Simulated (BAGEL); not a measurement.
**One shape, several levels: CF2 (SMILES F[C]F)**

We compute a comparison of 3 runs (HF/STO-3G, HF/def2-TZVPP, CASPT2(18,12)/6-31G*) of CF2. 

The calculation is run with BAGEL 1.2.2.

1 further run of the same task is left out (set aside as unsound or not needed).

**What is known from experiment.**

Difluorocarbene is a bent triatomic molecule with a singlet ground state, X ¹A₁. The values below are for the gas and come from reference works.

The rotational constants of the ground vibrational level are A₀ = 2.947 cm⁻¹, B₀ = 0.417 cm⁻¹ and C₀ = 0.365 cm⁻¹ [6], which make the molecule a nearly prolate asymmetric top. The F–C–F angle is 104.9° in the r₀ structure [6], an effective geometry that includes zero-point motion. The electric dipole moment is given as 0.47 D [4] and 0.46 D [5].

The enthalpy of formation from the elements, derived from a photoionization onset, is −199.7 ± 5.6 kJ/mol at 0 K and −199.2 ± 5.6 kJ/mol at 298 K [1]. Another compiled value at 298 K is −194.1 ± 9.2 kJ/mol [3], which agrees within the uncertainties. An old value for 0 K, −43.6 ± 1.5 kcal/mol [2], or about −180 kJ/mol, is less negative than later work indicates, and its stated uncertainty should not be relied on. In a comparison made through atomization energies, the zero-point energy of CF₂, roughly 18 kJ/mol, has to be subtracted from the static binding energy; it is larger than any of these uncertainties.

The electron affinity is listed as 0.165 ± 0.01 eV [8]. This is an older value, and later work gives about 0.18 eV.

In fluorocarbon plasmas, CF₂ has been detected by laser-induced fluorescence with excitation at 226 nm in the A ¹B₁ ← X ¹A₁ system [7]. That wavelength pumps a high vibronic band. It is neither the absorption maximum nor the band origin, which lies near 270 nm, and so is not a vertical or adiabatic excitation energy.

Sources

[1] a printed reference work, on dissociative photoionization thermochemistry of fluorinated ethenes
[2] a printed reference work, on enthalpies of formation of small gas molecules
[3] a printed reference work, on heats of formation of free radicals
[4] a printed reference work, on electric dipole moments of small molecules
[5] a printed reference work, on gas-phase electric dipole moments of small molecules
[6] a printed reference work, on rotational constants and geometry of small molecules
[7] a printed reference work, on laser-induced fluorescence detection of plasma species
[8] a printed reference work, on electron affinities of molecules and radicals

This is context; the session makes no direct comparison.

### 1 The molecule

CF2 has 3 atoms, charge 0, and is taken as a singlet. As SMILES, `F[C]F`. The C2–F3 distance was set to 1.944 Å, away from the relaxed value. At this shape a bond of the SMILES string is far longer than usual.

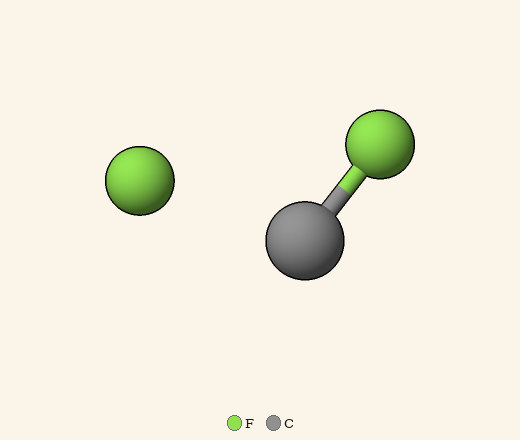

Viewed from a chosen angle; fluorine green, carbon grey.

### 2 The energy at HF/STO-3G (density fitting with cc-pvqz-jkfit) (run 1)

calc.json

```json
{ "bagel": [

{
  "title": "molecule",
  "basis": "sto-3g",
  "df_basis": "cc-pvqz-jkfit",
  "angstrom": true,
  "geometry": [
    { "atom": "F", "xyz": [       0.856799,       1.138595,       0.597549 ] },
    { "atom": "C", "xyz": [       0.922829,      -0.151335,       0.491099 ] },
    { "atom": "F", "xyz": [      -0.698640,      -0.652890,      -0.456750 ] }
  ]
},

{
  "title": "hf"
},

{
  "title": "print",
  "file": "orbitals.molden",
  "orbitals": true
}

]}
```

The run is started by

```sh
$ BAGEL_NUM_THREADS=1 BAGEL calc.json > calc.out
```

Log:

```text
* using 1 threads per process

  ===============================================================
  ===============================================================

  *** Geometry ***

  { "atom" : "F", "xyz" : [      1.619115,      2.151633,      1.129204 ] },
  { "atom" : "C", "xyz" : [      1.743894,     -0.285982,      0.928043 ] },
  { "atom" : "F", "xyz" : [     -1.320238,     -1.233783,     -0.863132 ] },

  Number of auxiliary basis functions:      318

  Since a DF basis is specified, we compute 2- and 3-index integrals:
    o Being stored without compression. Storage requirement is 0.001 GB

  Number of basis functions:       15
  Number of electrons      :       24

    * METHOD: MOLECULE                             0.08

  *** RHF ***

  === Nuclear Repulsion ===
    53.2583606074

      * DIIS with orbital gradients will be used.

  === RHF iteration (sto-3g) ===
      0       -232.99218423          0.04085851           0.00
      1       -231.97674345          0.17143935           0.00
      2       -233.20466314          0.01322584           0.00
      3       -233.22244746          0.00636295           0.00
      4       -233.23206231          0.00284958           0.00
      5       -233.23322698          0.00111682           0.00
[... 9 lines of this table left out ...]
     15       -233.23333809          0.00000001           0.00
     16       -233.23333809          0.00000000           0.00
    * SCF iteration converged.

    * Permanent dipole moment:
           (   -0.387529,    -0.501610,    -0.268791) a.u.

    * METHOD: HF                                   0.10

    * METHOD: PRINT                                0.00

  ===============================================================
```

It took 2.3 s on 1 thread of Intel Xeon 6975P-C (Granite Rapids), shared host; peak memory 0.14 GiB.

### 3 The energy at HF/def2-TZVPP (density fitting with cc-pvqz-jkfit) (run 2)

input.json

```json
{ "bagel" : [

{
  "title" : "molecule",
  "basis" : "tzvpp",
  "df_basis" : "cc-pvqz-jkfit",
  "angstrom" : true,
  "geometry" : [
    { "atom" : "F", "xyz" : [       0.856799,       1.138595,       0.597549 ] },
    { "atom" : "C", "xyz" : [       0.922829,      -0.151335,       0.491099 ] },
    { "atom" : "F", "xyz" : [      -0.698640,      -0.652890,      -0.456750 ] }
  ]
},

{ "title" : "hf" },

{ "title" : "print", "file" : "orbitals.molden", "orbitals" : true }

]}
```

The run is started by

```sh
$ BAGEL_NUM_THREADS=1 BAGEL input.json > input.out
```

Log:

```text
* using 1 threads per process

  ===============================================================
  ===============================================================

  *** Geometry ***

  { "atom" : "F", "xyz" : [      1.619115,      2.151633,      1.129204 ] },
  { "atom" : "C", "xyz" : [      1.743894,     -0.285982,      0.928043 ] },
  { "atom" : "F", "xyz" : [     -1.320238,     -1.233783,     -0.863132 ] },

  Number of auxiliary basis functions:      318

  Since a DF basis is specified, we compute 2- and 3-index integrals:
    o Being stored without compression. Storage requirement is 0.022 GB

  Number of basis functions:       93
  Number of electrons      :       24

    * METHOD: MOLECULE                             0.13

  *** RHF ***

  === Nuclear Repulsion ===
    53.2583606074

      * DIIS with orbital gradients will be used.

  === RHF iteration (tzvpp) ===
      0       -236.29737830          0.03042388           0.03
      1       -236.14095509          0.04088743           0.03
      2       -236.63490333          0.00440486           0.03
      3       -236.64236156          0.00216263           0.03
      4       -236.64499209          0.00069194           0.03
      5       -236.64572919          0.00030421           0.03
[... 9 lines of this table left out ...]
     15       -236.64591847          0.00000002           0.03
     16       -236.64591847          0.00000001           0.03
    * SCF iteration converged.

    * Permanent dipole moment:
           (   -1.348115,    -0.733209,    -0.823059) a.u.

    * METHOD: HF                                   0.58

    * METHOD: PRINT                                0.02

  ===============================================================
```

Wall time 2.6 s (1 thread of Intel Xeon 6975P-C (Granite Rapids), shared host); peak memory 0.14 GiB.

### 4 A single-point energy at CASPT2(18,12)/6-31G(d) (density fitting with cc-pvqz-jkfit, spherical functions) (run 3)

calc.json

```json
{ "bagel": [

{
  "title": "molecule",
  "basis": "6-31gs.json",
  "df_basis": "cc-pvqz-jkfit",
  "angstrom": true,
  "geometry": [
    { "atom": "F", "xyz": [    0.856799,    1.138595,    0.597549 ] },
    { "atom": "C", "xyz": [    0.922829,   -0.151335,    0.491099 ] },
    { "atom": "F", "xyz": [   -0.698640,   -0.652890,   -0.456750 ] }
  ]
},
{
  "title": "hf"
},
{
  "title": "casscf",
  "nstate": 1,
  "nact": 12,
  "nclosed": 3,
  "maxiter": 200,
  "natocc": true
},
{
  "title": "print",
  "file": "orbitals.molden",
  "orbitals": true
},
{
  "title": "smith",
  "method": "caspt2",
  "ms": true,
  "xms": true,
  "sssr": true,
  "shift": 0.0,
  "ncore": 3
}

]}
```

The basis set 6-31G* is read from a file made from the Basis Set Exchange's data (not shown).

The run is started by

```sh
$ BAGEL_NUM_THREADS=1 BAGEL calc.json > calc.out
```

Log:

```text
* using 1 threads per process

  ===============================================================
  ===============================================================

  *** Geometry ***

  { "atom" : "F", "xyz" : [      1.619115,      2.151633,      1.129204 ] },
  { "atom" : "C", "xyz" : [      1.743894,     -0.285982,      0.928043 ] },
  { "atom" : "F", "xyz" : [     -1.320238,     -1.233783,     -0.863132 ] },

  Number of auxiliary basis functions:      318

[... 21 lines left out ...]
    * SCF iteration converged.
[... 1 line left out ...]
    * Permanent dipole moment:
[... 22 lines left out ...]
    * Second-order optimization converged. *
[... 21 lines left out ...]
     * ci vector, state   0, <S^2> = 0.0000
[... 23 lines left out ...]
    * Zeroth order energy : state  0      -16.2045120113

    * CASPT2 iteration is performed using redundant basis

      ---- iteration ----

        0    -0.34338205     0.01071028      1.78
        1    -0.34501585     0.00080799      1.61
        2    -0.34503436     0.00008497      1.60
        3    -0.34503452     0.00000898      1.56
        4    -0.34503452     0.00000117      1.36
        5    -0.34503452     0.00000013      1.27

      -------------------

    * CASPT2 energy : state  0     -237.0163586579
        reference weight              0.9227793419

    * METHOD: SMITH                               82.79

  ===============================================================
```

It took 3.6 min on 1 thread of Intel Xeon 6975P-C (Granite Rapids), shared host; peak memory 12 GiB.

### 5 All runs side by side

| run | level | iteration cap | active rule | energy (Eh) | dipole moment (D) | HOMO energy (eV) | LUMO energy (eV) | wall time |
| --- | --- | --- | --- | --- | --- | --- | --- | --- |
| 1 | HF/STO-3G (density fitting with cc-pvqz-jkfit) | – | – | -233.233338 | 1.75 | -7.64 | 5.27 | 2.3 s |
| 2 | HF/def2-TZVPP (density fitting with cc-pvqz-jkfit) | – | – | -236.645918 | 4.43 | -13.48 | -0.28 | 2.6 s |
| 3 | CASPT2(18,12)/6-31G* (density fitting with cc-pvqz-jkfit, spherical functions) | 200 | valence | -237.016359 | – | – | – | 3.6 min |

### 6 Results

```
           quantity          value
run 3: total energy  -237.01636 Eh
```

**Reading.** In run 1 the basis is minimal, so the values are rough. All runs together took 3.7 min, the longest 3.6 min.
